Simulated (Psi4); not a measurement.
# SiH4 (silane) at PBE/cc-pVTZ (sweep point 6)

What is the energy change on altering one bond length of SiH4 (silane) at PBE/cc-pVTZ (sweep point 6)? 

The calculation is run with Psi4 1.11.

**Experimental background.**

All values here are for the gas-phase molecule and come from reference works, so they suit general comparison rather than fine tests. The Si–H bond length is given as 1.480 ± 0.005 Å [3], with 1.479 Å [1] and 1.481 Å [2] beside it.

The vibrational fundamentals include the symmetric stretch ν₁ (a₁) at 2187.0 cm⁻¹, the antisymmetric stretch ν₃ (t₂) at 2190.6 cm⁻¹ and the bend ν₄ (t₂) at 914.2 cm⁻¹ [7]. Anharmonicity puts the observed stretches roughly 80 cm⁻¹ below harmonic frequencies, far more than the gap between the two.

The standard enthalpy of formation of the gas is 34.3 kJ/mol [4]; another compilation gives 8.2 kcal/mol at 298.15 K [6], which is the same value within rounding. Relative to a static reaction energy from solid silicon and H₂, zero-point motion raises the enthalpy by about 20 kJ/mol, and thermal terms at room temperature lower it by about 10 kJ/mol.

The first ionisation energy is 11.00 ± 0.02 eV [10]. This corresponds to the adiabatic threshold; vertical ionisation lies more than 1 eV higher, because the cation distorts strongly from the tetrahedral shape.

For the Si 2p core level, Rydberg series limits in soft X-ray absorption lie at 107.2 eV (2p₃/₂) and 107.8 eV (2p₁/₂) [9]. The difference of 0.6 eV is the spin-orbit splitting. Photoelectron spectroscopy gives a Si 2p binding energy of 107.1 eV [12], slightly below both limits.

Gas-kinetic measurements give Arrhenius activation energies for hydrogen abstraction. For attack by CF₃ they are 4.9 kcal/mol with SiH₄ and 6.0 kcal/mol with SiD₄; for CH₃ they are 6.9 and 8.2 kcal/mol [8]. Deuteration thus raises the activation energy by 1.1 and 1.3 kcal/mol, in the direction expected from the lower zero-point energy of the Si–D bond. These are fitted rate parameters, not classical barrier heights.

The remaining values are less secure. The bend ν₂ (e) is listed at 974.6 cm⁻¹ [7], a little above the usual value of about 970 cm⁻¹. Stretching frequencies of 2180 cm⁻¹ (symmetric) and 2183 cm⁻¹ (antisymmetric) [1] are old and several cm⁻¹ too low. A formation enthalpy of 30.54 kJ/mol [5] is likewise an older figure, below the now usual 34 kJ/mol. The average dipole polarizability of 5.44 × 10⁻²⁴ cm³ [11] is unusually high, the usual value being about 4.8 × 10⁻²⁴ cm³.

Sources

[1] a printed reference work, on XH stretching frequencies of simple hydrides
[2] a printed reference work, on equilibrium geometries of small hydride molecules
[3] a printed reference work, on bond lengths and angles of inorganic molecules
[4] a printed reference work, on standard thermodynamic data of inorganic substances
[5] a printed reference work, on standard thermochemical data of inorganic and organic substances
[6] a printed reference work, on standard thermochemical properties of inorganic compounds
[7] a printed reference work, on vibrational frequencies of small polyatomic molecules
[8] a printed reference work, on gas-phase hydrogen abstraction by radicals from silanes
[9] a printed reference work, on synchrotron absorption and photoionization spectroscopy of molecules
[10] a printed reference work, on ionisation energies of gas-phase atoms and small molecules
[11] a printed reference work, on average electric dipole polarizabilities of molecules
[12] a printed reference work, on core-level binding energies from photoelectron spectroscopy

This is context; the session makes no direct comparison.

## 1. Starting point

SiH4 has 5 atoms, charge 0, and is taken as a singlet. SMILES: `[SiH4]`. Geometry: relaxed at PBE0-D4/def2-TZVP.

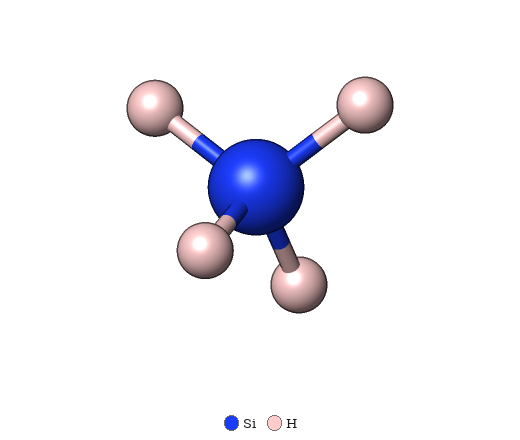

The structure, seen from a chosen angle (silicon blue, hydrogen pink).

## 2. The energy at PBE/cc-pVTZ (sweep point 6)

File h4si.py:

```python
import psi4

psi4.set_memory('1600 MB')
psi4.set_num_threads(1)
psi4.core.set_output_file('psi4.out', False)

m = psi4.geometry("""
Si     0.000000     0.000000    -0.000100
H      0.967600    -0.688400     0.890900
H     -1.331000     0.044900     0.656000
H     -0.105100    -0.740300    -1.282600
H      0.468500     1.383800    -0.264200
symmetry c1
""")

psi4.set_options({
    'basis': 'cc-pVTZ',
    'reference': 'rks',
    'puream': True,
    'scf_type': 'pk',
    'dft_radial_points': 99,
    'dft_spherical_points': 590,
})

E, wfn = psi4.energy("pbe", return_wfn=True)
print(f'pbe energy: {E:.10f} Eh')
```

Launch:

```sh
$ python h4si.py
```

psi4.out, cut to the lines that bear on the results:

```text
[...]
  Running in c1 symmetry.
[...]
  Nuclear repulsion =   21.270588269772578
[...]
  Multiplicity = 1
[...]
  Nalpha       = 9
  Nbeta        = 9
[...]
    Number of basis functions: 90
[...]
   @RKS iter   1:  -291.65448734003576   -2.65103e-01   3.86158e-03 ADIIS/DIIS
[...]
   @RKS iter   6:  -291.72286211522237   -1.08928e-08   3.51692e-07 DIIS
[...]
    Orbital Energies [Eh]
    ---------------------
    Doubly Occupied:
       1A    -65.421726     2A     -5.053192     3A     -3.463575
       4A     -3.463575     5A     -3.463575     6A     -0.494935
       7A     -0.312915     8A     -0.312898     9A     -0.312883
[...]
  @RKS Final Energy:  -291.72286211522237
   => Energetics <=
    Nuclear Repulsion Energy =             21.2705882697725777
    One-Electron Energy =                -445.6612504544210651
    Two-Electron Energy =                 154.8478163036860167
    DFT Exchange-Correlation Energy =     -22.1800162342599343
    Empirical Dispersion Energy =           0.0000000000000000
    VV10 Nonlocal Energy =                  0.0000000000000000
    Total Energy =                       -291.7228621152223695
[...]
 Multipole Moments:
 ------------------------------------------------------------------------------------
     Multipole            Electronic (a.u.)      Nuclear  (a.u.)        Total (a.u.)
 ------------------------------------------------------------------------------------
 L = 1.  Multiply by 2.5417464519 to convert [e a0] to [Debye]
 Dipole X            :         -0.0000011            0.0000000           -0.0000011
 Dipole Y            :         -0.0000065            0.0000000           -0.0000065
 Dipole Z            :         -0.0005857            0.0004094           -0.0001763
 Magnitude           :                                                    0.0001765
[...]
```

The script printed:

```text
pbe energy: -291.7228621152 Eh
```

Run time: 11 s. Hardware: 1 thread of AMD EPYC 7R43 (Zen 3), shared host; peak memory 0.88 GiB.

## 3. The distorted shape, same level

File calc.py:

```python
import psi4

psi4.set_memory(1600000000)
psi4.set_num_threads(1)
psi4.core.set_output_file('h4si.out', False)

m = psi4.geometry("""
Si     0.665497    -0.022450    -0.328148
H      1.633097    -0.710850     0.562852
H     -1.331000     0.044900     0.656000
H      0.560397    -0.762750    -1.610648
H      1.133997     1.361350    -0.592248
symmetry c1
""")

psi4.set_options(dict(basis='cc-pVTZ', puream=True, scf_type='pk', dft_radial_points=99, dft_spherical_points=590))

E = psi4.energy('pbe')
print(f'pbe energy: {E:.10f} Eh')
for k, v in sorted(psi4.core.scalar_variables().items()):
    print(f'{k:45s} {v:18.10f}')
```

Launch:

```sh
$ python calc.py
```

h4si.out, cut to the lines that bear on the results:

```text
[...]
  Running in c1 symmetry.
[...]
  Nuclear repulsion =   19.471059208441027
[...]
  Multiplicity = 1
[...]
  Nalpha       = 9
  Nbeta        = 9
[...]
    Number of basis functions: 90
[...]
   @RKS iter   1:  -291.58208263479912   -3.04094e-01   3.83659e-03 ADIIS/DIIS
[...]
   @RKS iter   8:  -291.65586985649651   -1.77525e-08   1.69493e-07 DIIS
[...]
    Orbital Energies [Eh]
    ---------------------
    Doubly Occupied:
       1A    -65.461035     2A     -5.086304     3A     -3.499195
       4A     -3.495992     5A     -3.495992     6A     -0.493494
       7A     -0.325708     8A     -0.325688     9A     -0.257002
[...]
  @RKS Final Energy:  -291.65586985649651
   => Energetics <=
    Nuclear Repulsion Energy =             19.4710592084410266
    One-Electron Energy =                -441.7257049054126128
    Two-Electron Energy =                 152.6628915044425980
    DFT Exchange-Correlation Energy =     -22.0641156639675344
    Empirical Dispersion Energy =           0.0000000000000000
    VV10 Nonlocal Energy =                  0.0000000000000000
    Total Energy =                       -291.6558698564965084
[...]
 Multipole Moments:
 ------------------------------------------------------------------------------------
     Multipole            Electronic (a.u.)      Nuclear  (a.u.)        Total (a.u.)
 ------------------------------------------------------------------------------------
 L = 1.  Multiply by 2.5417464519 to convert [e a0] to [Debye]
 Dipole X            :          0.9097472           -0.5448509            0.3648964
 Dipole Y            :         -0.0307081            0.0183801           -0.0123280
 Dipole Z            :         -0.4489841            0.2689864           -0.1799977
 Magnitude           :                                                    0.4070633
[...]
```

The script printed:

```text
pbe energy: -291.6558698565 Eh
CURRENT ENERGY                                   -291.6558698565
CURRENT REFERENCE ENERGY                         -291.6558698565
DD SOLVATION ENERGY                                 0.0000000000
DFT FUNCTIONAL TOTAL ENERGY                      -291.6558698565
DFT TOTAL ENERGY                                 -291.6558698565
DFT VV10 ENERGY                                     0.0000000000
DFT XC ENERGY                                     -22.0641156640
GRID ELECTRONS ALPHA                                8.9999999933
GRID ELECTRONS BETA                                 8.9999999933
GRID ELECTRONS TOTAL                               17.9999999867
NUCLEAR REPULSION ENERGY                           19.4710592084
ONE-ELECTRON ENERGY                              -441.7257049054
PCM POLARIZATION ENERGY                             0.0000000000
PE ENERGY                                           0.0000000000
SCF ITERATION ENERGY                             -291.6558698565
SCF ITERATIONS                                      8.0000000000
SCF TOTAL ENERGY                                 -291.6558698565
TWO-ELECTRON ENERGY                               152.6628915044
XC GRID RADIAL POINTS                              99.0000000000
XC GRID SPHERICAL POINTS                          590.0000000000
XC GRID TOTAL POINTS                           280861.0000000000
```

Wall time 12 s (1 thread of AMD EPYC 7R43 (Zen 3), shared host); peak memory 0.85 GiB.

## 4. What came out

At PBE/cc-pVTZ (sweep point 6):

| quantity | value |
| --- | --- |
| first shape: total energy | -291.72286 Eh |
| first shape: dipole moment | 0.00 D |
| first shape: HOMO energy | -8.51 eV |
| first shape: LUMO energy | 0.31 eV |
| first shape: HOMO–LUMO gap | 8.83 eV |
| distorted shape: total energy | -291.65587 Eh |
| distorted shape: dipole moment | 1.03 D |
| distorted shape: HOMO energy | -6.99 eV |
| distorted shape: LUMO energy | -2.43 eV |
| distorted shape: HOMO–LUMO gap | 4.57 eV |
| energy change with the Si1–H3 bond stretched from 1.485 to 2.227 Å | 1.823 eV |

In words: With the Si1–H3 bond stretched from 1.485 to 2.227 Å the energy rises by 1.82 eV (176 kJ/mol). The first shape isn't relaxed at this level, so the change isn't measured from a minimum.
